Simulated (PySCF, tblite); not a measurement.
# ICl: fragmentation of the cation

Wanted: fragmentation of the cation for ICl (`ClI`).

Programs: tblite 0.8.0 and PySCF 2.14.0, with routines of our own; each step states its level. All values are computed. Atoms count from 0.

2 further runs of the same task are left out: 2 for a faulty analytic Hessian.

**What is known from experiment.**

All values here are compiled ones from reference works and refer to the gas.

Thermochemistry gives a small positive enthalpy of formation from the elements. At 298 K it is 17.5 ± 0.1 kJ/mol [2], and another compilation has a standard value of 4.25 kcal/mol [1], about 18 kJ/mol. At 0 K the values are 19.1 ± 0.1 kJ/mol [2] and 4.574 ± 0.025 kcal/mol [3], which agree within their uncertainties. The reference state of iodine is the crystal, so a calculated formation enthalpy also needs the energy of solid iodine; the dissociation energy avoids this.

For dissociation into atoms, compiled thermochemical data give 49.6 kcal/mol at 298 K [4]. This is slightly low for that temperature, where the usual value is a little over 50 kcal/mol. Other compilations give an experimental bond energy of 50.5 kcal/mol [5] and a dissociation energy of 2.16 eV [6], about 50 kcal/mol. A static calculation without spin-orbit coupling overestimates the dissociation energy by roughly 0.35 eV, mostly because it misses the fine-structure lowering of the free iodine atom, and by a further 0.02 eV or so if zero-point energy is omitted.

Ionisation of the molecule requires 10.088 ± 0.01 eV [2].

For the bond length, a compilation based mainly on molecular spectroscopy gives 2.32 Å [7], and another gives 2.3207 Å [8].

Hyperfine structure in the microwave rotational spectrum gives a ³⁵Cl quadrupole coupling constant, eQq/h, of −82.5 MHz [10]; the same magnitude appears in a second compilation [9]. This is an older result, and later work gives about −86 MHz. For ¹²⁷I the compiled magnitude is 2944 MHz [9], also an old value, with later measurements slightly smaller.

Sources

[1] a printed reference work, on standard formation enthalpies of inorganic substances
[2] a printed reference work, on gas-phase ionization energies and ion thermochemistry of chlorine compounds
[3] a printed reference work, on enthalpies of formation of small gas molecules
[4] a printed reference work, on bond dissociation energies of gaseous molecules
[5] a printed reference work, on polar covalence and bond energies of gaseous halides
[6] a printed reference work, on electron affinities and diatomic molecule dissociation energies
[7] a printed reference work, on bond energies and bond lengths of simple molecules
[8] a printed reference work, on bond force constants and lengths of diatomic molecules
[9] a printed reference work, on nuclear quadrupole coupling in diatomic halides
[10] a printed reference work, on nuclear quadrupole coupling constants and chemical bonding

The runs below aren't set against these values.

## Step 1: The system as given

2 atoms, charge 0, multiplicity 1; geometry from: start built from the parent or by distance geometry.

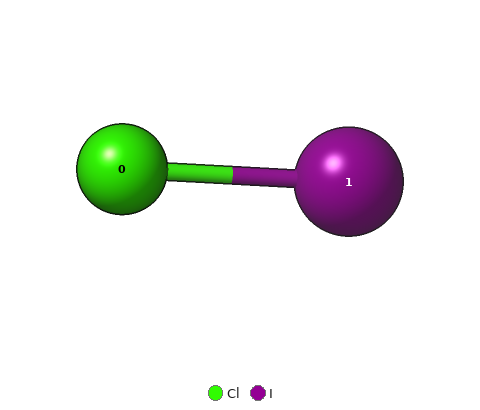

The starting geometry (chlorine green, iodine purple).

## Step 2: Relaxing the molecule with GFN2-xTB

The job: settings as JSON, then the geometry in Å.

```
{"job": {"kind": "relax", "xc": "GFN2-xTB", "basis": "xTB"}, "charge": 0, "multiplicity": 1}
Cl     1.220400    -0.006100    -0.005300
I     -1.214800     0.008700    -0.023000
```

Command:

```
$ OMP_NUM_THREADS=1 python redox_run.py task.json out
```

This one command runs all jobs of the session in turn.

Standard output:

```text
step      E/eV     max force
  0    -227.58146    1.359
  1    -227.62788    1.024
  2    -227.67107    0.416
  3    -227.67670    0.076
  4    -227.67691    0.005
```

Along the way:

```csv
step,energy from step 0 (eV),largest force (eV/Å)
0,0.0000,1.3591
1,-0.0464,1.0240
2,-0.0896,0.4160
3,-0.0952,0.0760
4,-0.0954,0.0050
```

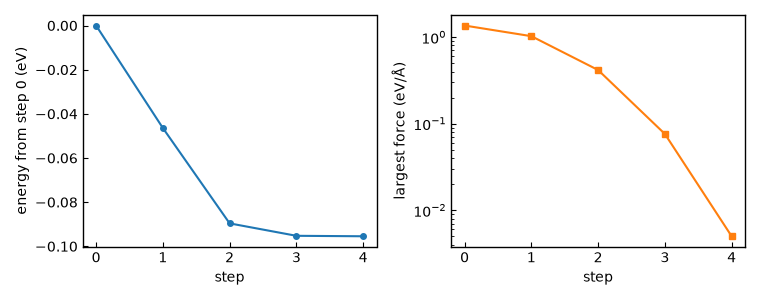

Energy and largest force along the relaxation.

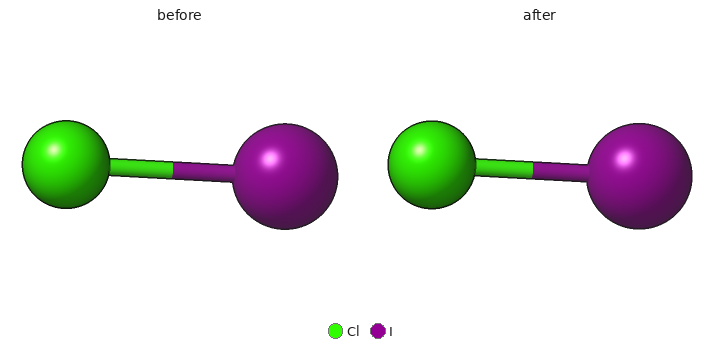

Before and after, at one scale.

The bond:

```csv
bond,before (Å),after (Å),change (Å)
Cl0–I1,2.435,2.307,-0.129
```

The next job starts from the end point, and lists it.

## Step 3: Infrared spectrum with GFN2-xTB

The job: settings as JSON, then the geometry in Å.

```
{"job": {"kind": "ir", "xc": "GFN2-xTB", "basis": "xTB"}, "charge": 0, "multiplicity": 1}
Cl     1.156057    -0.005728    -0.005750
I     -1.150544     0.008264    -0.022547
```

Standard output:

```text
mode    cm-1     km/mol
  1     367.5     31.14
ZPE 2.198  H(298)-E 11.773  G(298)-E -62.011 kJ/mol  S 247.47 J/(mol K)
```

Which atoms move in the most intense modes:

```csv
cm⁻¹,km/mol,atoms
368,31.1,"Cl0 78 %, I1 22 %"
```

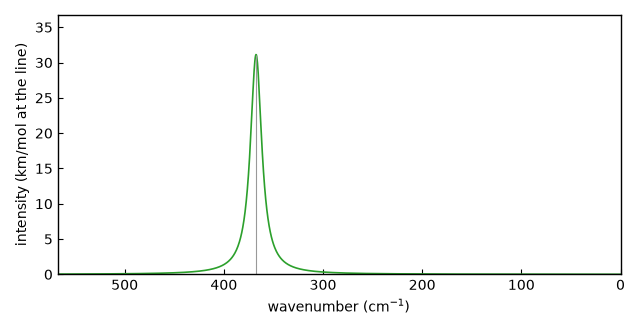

The infrared spectrum from these modes, unscaled. Lines are broadened to a width of 14 cm⁻¹ (Lorentzian).

## Step 4: Relaxing the molecule at PBE0-D3(BJ)/def2-SVP

The job: settings as JSON, then the geometry in Å.

```
{"job": {"xc": "PBE0", "basis": "def2-SVP", "d3": "d3bj", "grid": 1, "kind": "geom"}, "charge": 0, "multiplicity": 1}
Cl     1.156057    -0.005728    -0.005750
I     -1.150544     0.008264    -0.022547
```

Standard output:

```text
step   0  E = -757.60409084  max force = 0.016256
step   1  E = -757.60479080  max force = 0.003276
step   2  E = -757.60482730  max force = 0.000352
step   3  E = -757.60482780  max force = 0.000009
optimisation converged
```

Wall time 5.8 s (1 thread of Arm Neoverse N1, shared host).

Relaxation path:

```csv
step,energy from step 0 (eV),largest force component (eV/Å)
0,0.0000,0.8359
1,-0.0190,0.1685
2,-0.0200,0.0181
3,-0.0201,0.0005
```

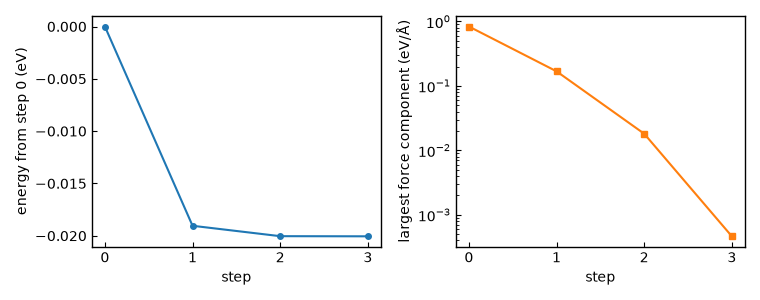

Energy and force, step by step.

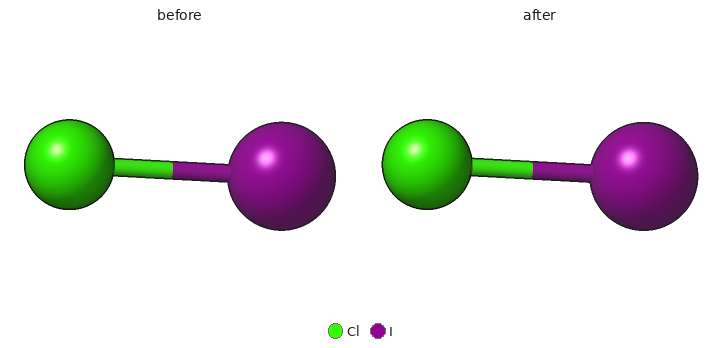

The geometry before (left) and after (right).

The bond:

```csv
bond,before (Å),after (Å),change (Å)
Cl0–I1,2.307,2.357,+0.050
```

The end geometry:

```xyz
2

Cl    1.1810   -0.0062   -0.0053
I    -1.1755    0.0086   -0.0230
```

```csv
at the end point,value
point group (found at 0.08 Å tolerance),C∞v
"rotational constants (GHz, main isotopes)","3.320, 3.320"
dipole moment (D),1.39
```

## Step 5: Relaxing the molecule with GFN2-xTB

This step treats ICl+ (doublet), labelled `Cl[I+]` (the label fixes atoms and charge, not where charge and spin sit).

The job: settings as JSON, then the geometry in Å.

```
{"job": {"kind": "relax", "xc": "GFN2-xTB", "basis": "xTB"}, "charge": 1, "multiplicity": 2}
Cl     1.197200    -0.012300    -0.010600
I     -1.186200     0.017300    -0.046100
```

Standard output:

```text
step      E/eV     max force
  0    -212.06438    1.720
  1    -212.13868    1.286
  2    -212.19246    0.784
  3    -212.20822    0.171
  4    -212.20916    0.018
  5    -212.20917    0.000
```

Along the way:

```csv
step,energy from step 0 (eV),largest force (eV/Å)
0,0.0000,1.7203
1,-0.0743,1.2862
2,-0.1281,0.7842
3,-0.1438,0.1710
4,-0.1448,0.0180
5,-0.1448,0.0000
```

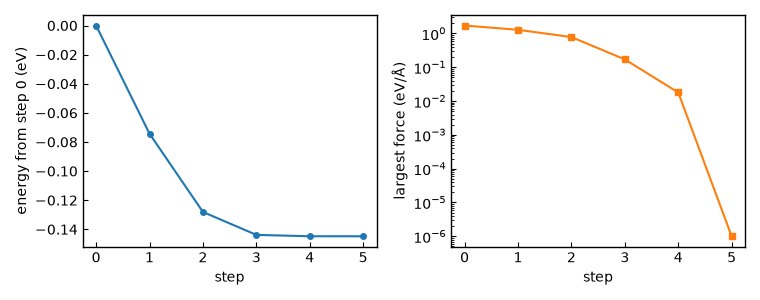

Energy and largest force along the relaxation.

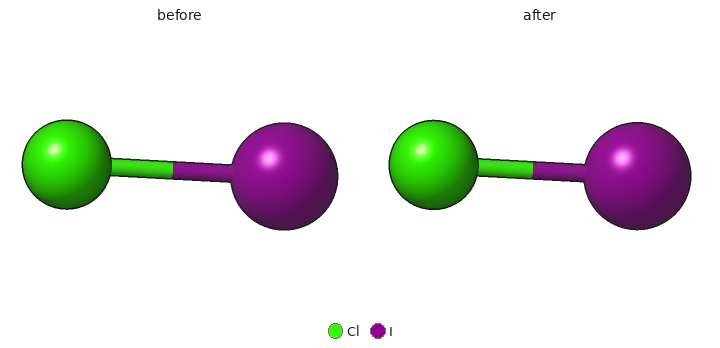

Before and after, at one scale.

The bond:

```csv
bond,before (Å),after (Å),change (Å)
Cl0–I1,2.384,2.233,-0.151
```

The next job starts from the end point, and lists it.

## Step 6: Harmonic vibrations with GFN2-xTB

The job: settings as JSON, then the geometry in Å.

```
{"job": {"kind": "ir", "xc": "GFN2-xTB", "basis": "xTB"}, "charge": 1, "multiplicity": 2}
Cl     1.121889    -0.011338    -0.011687
I     -1.110825     0.016368    -0.044928
```

Standard output:

```text
mode    cm-1     km/mol
  1     397.6     13.81
ZPE 2.378  H(298)-E 11.873  G(298)-E -63.320 kJ/mol  S 252.20 J/(mol K)
```

Which atoms move in the most intense modes:

```csv
cm⁻¹,km/mol,atoms
398,13.8,"Cl0 78 %, I1 22 %"
```

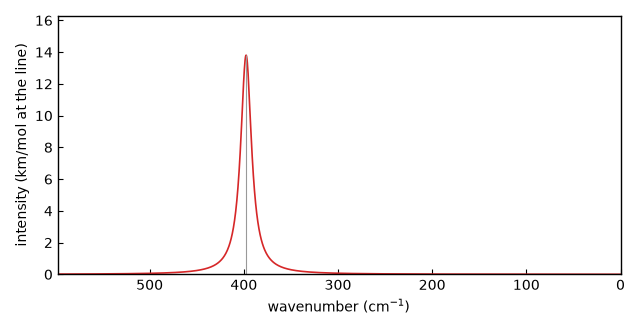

The infrared spectrum from these modes, unscaled. Lines are broadened to a width of 14 cm⁻¹ (Lorentzian).

## Step 7: Relaxing the molecule at PBE0-D3(BJ)/def2-SVP

This step treats ICl+ (doublet), labelled `Cl[I+]` (the label fixes atoms and charge, not where charge and spin sit).

The job: settings as JSON, then the geometry in Å.

```
{"job": {"xc": "PBE0", "basis": "def2-SVP", "d3": "d3bj", "grid": 1, "kind": "geom"}, "charge": 1, "multiplicity": 2}
Cl     1.121889    -0.011338    -0.011687
I     -1.110825     0.016368    -0.044928
```

Standard output:

```text
step   0  E = -757.22790528  max force = 0.015643
step   1  E = -757.22840118  max force = 0.004393
step   2  E = -757.22845213  max force = 0.000383
step   3  E = -757.22845258  max force = 0.000011
optimisation converged
```

Wall time 7.1 s (1 thread of Arm Neoverse N1, shared host).

Along the way:

```csv
step,energy from step 0 (eV),largest force component (eV/Å)
0,0.0000,0.8044
1,-0.0135,0.2259
2,-0.0149,0.0197
3,-0.0149,0.0006
```

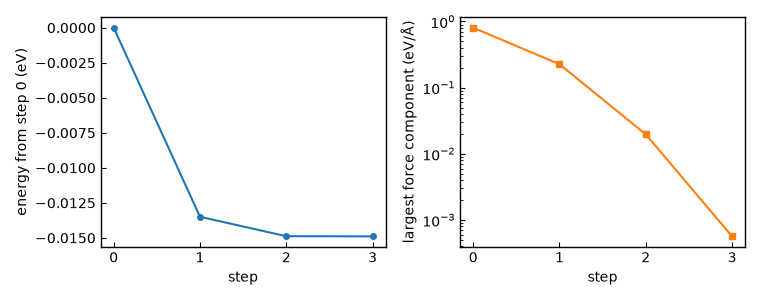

Energy and largest force along the relaxation.

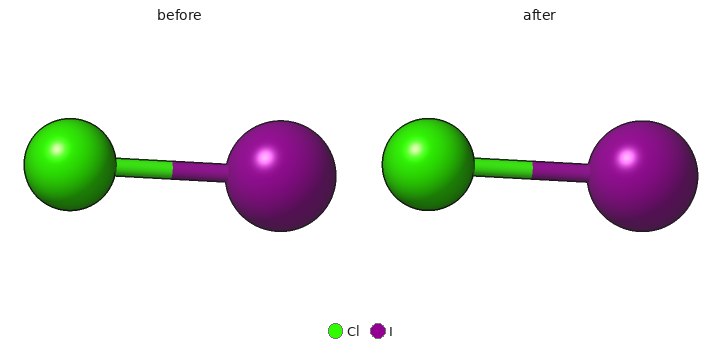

Before and after, at one scale.

The bond:

```csv
bond,before (Å),after (Å),change (Å)
Cl0–I1,2.233,2.271,+0.038
```

The end geometry:

```xyz
2
ClI
Cl    1.1411   -0.0114   -0.0114
I    -1.1300    0.0164   -0.0452
```

```csv
at the end point,value
point group (found at 0.08 Å tolerance),C∞v
"rotational constants (GHz, main isotopes)","3.573, 3.573"
⟨S²⟩,0.752
```

## Step 8: Single point (ICl): M06-2X/def2-TZVP

Geometry: PBE0-D3(BJ)/def2-SVP.

The job: settings as JSON, then the geometry in Å.

```
{"job": {"kind": "sp", "xc": "M06-2X", "basis": "def2-TZVP", "grid": 3}, "charge": 0, "multiplicity": 1}
Cl     1.181002    -0.006156    -0.005283
I     -1.175452     0.008649    -0.023035
```

Standard output:

```text
coarse grid: 14344 points
cycle   1  E = -755.9847955233  dE = -4.043e+01  |g| = 3.261e+00  |ddm| = 1.872e+01
cycle   2  E = -755.8937456535  dE =  9.105e-02  |g| = 3.260e+00  |ddm| = 7.573e+00
cycle   3  E = -757.7800316509  dE = -1.886e+00  |g| = 4.043e-01  |ddm| = 3.483e+00
cycle   4  E = -757.7964294997  dE = -1.640e-02  |g| = 3.361e-01  |ddm| = 6.145e-01
cycle   5  E = -757.8199016734  dE = -2.347e-02  |g| = 4.374e-02  |ddm| = 2.782e-01
cycle   6  E = -757.8203607664  dE = -4.591e-04  |g| = 9.819e-03  |ddm| = 3.825e-02
cycle   7  E = -757.8203928251  dE = -3.206e-05  |g| = 2.638e-03  |ddm| = 1.676e-02
cycle   8  E = -757.8203945654  dE = -1.740e-06  |g| = 5.783e-04  |ddm| = 2.925e-03
final grid: 40840 points
cycle   9  E = -757.8214917925  dE = -3.611e-06  |g| = 1.737e-03  |ddm| = 7.932e-03
cycle  10  E = -757.8214919318  dE = -1.393e-07  |g| = 1.143e-03  |ddm| = 1.994e-03
cycle  11  E = -757.8214921491  dE = -2.173e-07  |g| = 2.902e-04  |ddm| = 1.162e-03
cycle  12  E = -757.8214921673  dE = -1.816e-08  |g| = 3.633e-05  |ddm| = 2.724e-04
cycle  13  E = -757.8214921678  dE = -5.197e-10  |g| = 1.130e-05  |ddm| = 6.287e-05
converged SCF energy = -757.8214921678
```

It took 3.2 s on 1 thread of Arm Neoverse N1, shared host.

(Part 1 of 2 ends here.)
